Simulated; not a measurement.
# PH (SMILES [PH]): U-wB97X/3-21G

Aim: the vertical ionisation energy of PH at U-wB97X/3-21G, from 2 runs. 

The results are computed with an electronic-structure code.

57 further runs of the same task are left out: 57 set aside as unsound or not needed.

**What is known from experiment.**

The values here are for the free PH radical in the gas phase and its deuterated form PD, all taken from reference works. For the X ³Σ⁻ ground state, an equilibrium P–H bond length of 1.422 Å is tabulated [2]. Rotational analysis of the emission bands of ³¹P²H gives r₀ = 1.429 Å in the same state and 1.461 Å in the excited A ³Π state [3], so the bond lengthens by 0.032 Å on excitation. The r₀ values are effective lengths for the lowest vibrational level and include zero-point motion, which makes them longer than the equilibrium length by roughly 0.01 Å.

The rotational constants B₀, from the electronic emission spectrum, are 8.412 cm⁻¹ (X ³Σ⁻) and 8.025 cm⁻¹ (A ³Π) for ³¹P¹H, and 4.363 and 4.175 cm⁻¹ for the same two states of ³¹P²H [3]. Deuteration nearly halves B₀ because it almost doubles the reduced mass, while the drop from X to A in both isotopologues reflects the longer bond of the excited state. These constants also refer to the lowest vibrational level, and so lie slightly below the equilibrium constants.

The harmonic frequency ωₑ of the ground state is tabulated as 2380 cm⁻¹ [2], but this is an old value, and later measurements give about 2365 cm⁻¹. The electron affinity of the neutral radical is 1.03 eV [1].

Sources

[1] a printed reference work, on molecular dipole moments, polarizabilities and electron affinities
[2] a printed reference work, on ab initio calculations of small molecule properties
[3] a printed reference work, on spectroscopic constants of diatomic molecules

The runs below aren't set against these values.

## Step 1: Starting point

The species is PH (2 atoms), meant as a triplet with charge 0. SMILES: `[PH]`. Geometry: relaxed at GFN2-xTB.

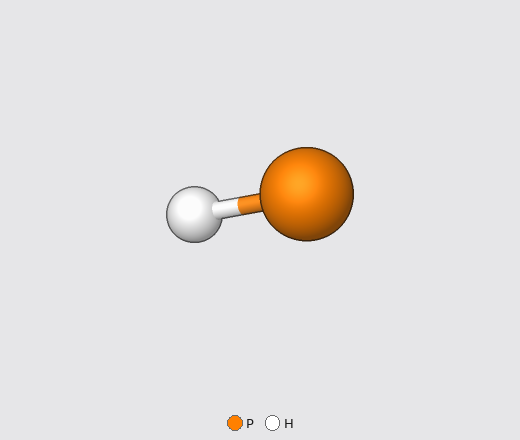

Viewed from a chosen angle; phosphorus orange, hydrogen white.

## Step 2: The energy at U-wB97X/3-21G

Input file in.yaml:

```yaml
crystal:
  periodic: [false, false, false]
  atoms:
    - {symbol: P, position_ang: [0.000000, 0.000000, 0.000000]}
    - {symbol: H, position_ang: [0.000000, 0.000000, 1.399070]}
basis:
  gaussian: {orbitals: 3-21G.json}
hamiltonian: {xc: {name: wB97X}}
magnetization: {spin_polarized: true, initial_magnetization: 2}
accuracy: high
```

The basis set 3-21G is read from a file made from the Basis Set Exchange's data (not shown).

Command:

```
$ dft run in.yaml --threads 1 --pin off --max-ram 2610MiB --events-out events.jsonl --progress --plain --runs-dir runs
```

Standard output:

```text
Warning: RAYON_NUM_THREADS=1 ignored (pool sized by the plan → 1); use --threads N
Functional definition: wB97X
  name "wB97X"
  parameter omega = 0.3/bohr
  parameter cx = 0.157706
  parameter cx1 = 0.726479
  parameter cx2 = 1.04760
  parameter cx3 = -5.70635
  parameter cx4 = 13.2794
  parameter css1 = -4.33879
  parameter css2 = 18.2308
  parameter css3 = -31.7430
  parameter css4 = 17.2901
  parameter cos1 = 2.37031
  parameter cos2 = -11.3995
  parameter cos3 = 6.58405
  parameter cos4 = -3.78132
  exchange = spin_sum(e_x_unif_sr(omega)*poly(b97_u_x, 1 - cx, cx1, cx2, cx3, cx4)) + cx*exact_x_sr(omega)
      + exact_x_lr(omega)
  correlation = spin_sum(e_c_pw_same_spin*poly(b97_u_same, 1, css1, css2, css3, css4))
      + integral(e_c_pw_opposite_spin*poly(b97_u_opposite, 1, cos1, cos2, cos3, cos4))
277 factors; integrals over basis functions are off by at most 2.2e-9 eV
107 factors; integrals over basis functions are off by at most 1.9e-9 eV
mean field evaluation 1: about -9255.0979 eV, gradient 3.2e0 eV
mean field evaluation 2: about -9255.1899 eV, gradient 7.2e-1 eV
mean field evaluation 4: about -9255.1957 eV, gradient 6.7e-2 eV
mean field evaluation 8: about -9255.1901 eV, gradient 1.7e-3 eV
mean field evaluation 16: about -9255.1901 eV, gradient 4.6e-8 eV
mean field -9255.19010536 eV, -340.1219629788 hartree, gradient 4.5e-8 eV, S^2 2.003377; 0 other end points of the search recorded, 0 dependent functions left out
reference -9255.19010469 eV, -340.1219629541 hartree; 9, 7 occupied and 6, 8 virtual orbitals, 277 factors
Total energy: -9255.19010469 eV, -340.1219629541 hartree
```

It took 3.3 s on 1 thread of Arm Neoverse V1, shared host; peak memory 0.22 GiB.

## Step 3: The doublet cation

Input file input.yaml:

```yaml
crystal:
  periodic: [false, false, false]
  atoms:
    - symbol: P
      position_ang: [0.000000, 0.000000, 0.000000]
    - symbol: H
      position_ang: [0.000000, 0.000000, 1.399070]
basis:
  gaussian: {orbitals: 3-21G.json}
total_charge: 1
magnetization: {spin_polarized: true, initial_magnetization: 1}
hamiltonian: {xc: {name: wB97X}}
accuracy: high
```

The basis set 3-21G is read from a file made from the Basis Set Exchange's data (not shown).

Command:

```
$ dft run input.yaml --threads 1 --pin off --max-ram 2610MiB --events-out events.jsonl --progress --plain --runs-dir runs
```

Standard output, cut to the lines that bear on the results:

```text
Warning: RAYON_NUM_THREADS=1 ignored (pool sized by the plan → 1); use --threads N
[... 2 set-up lines as earlier in the session ...]
[...]
      + exact_x_lr(omega)
[...]
      + integral(e_c_pw_opposite_spin*poly(b97_u_opposite, 1, cos1, cos2, cos3, cos4))
276 factors; integrals over basis functions are off by at most 3.1e-9 eV
106 factors; integrals over basis functions are off by at most 1.9e-9 eV
[...]
mean field -9244.87486123 eV, -339.7428847489 hartree, gradient 8.7e-9 eV, S^2 0.751034; 1 other end points of the search recorded, 0 dependent functions left out
reference -9244.87486020 eV, -339.7428847112 hartree; 8, 7 occupied and 7, 8 virtual orbitals, 276 factors
Total energy: -9244.87486020 eV, -339.7428847112 hartree
```

Run time: 3.6 s. Hardware: 1 thread of Arm Neoverse V1, shared host; peak memory 0.22 GiB.

## Step 4: What came out

At U-wB97X/3-21G:

| quantity | value |
| --- | --- |
| triplet PH: total energy | -340.12196 Eh |
| triplet PH: ⟨S²⟩ | 2.003 |
| doublet cation: total energy | -339.74288 Eh |
| doublet cation: ⟨S²⟩ | 0.751 |
| vertical ionisation energy (to the doublet cation) | 10.315 eV |

In words: Removing an electron at fixed nuclei costs 10.32 eV (238 kcal/mol).
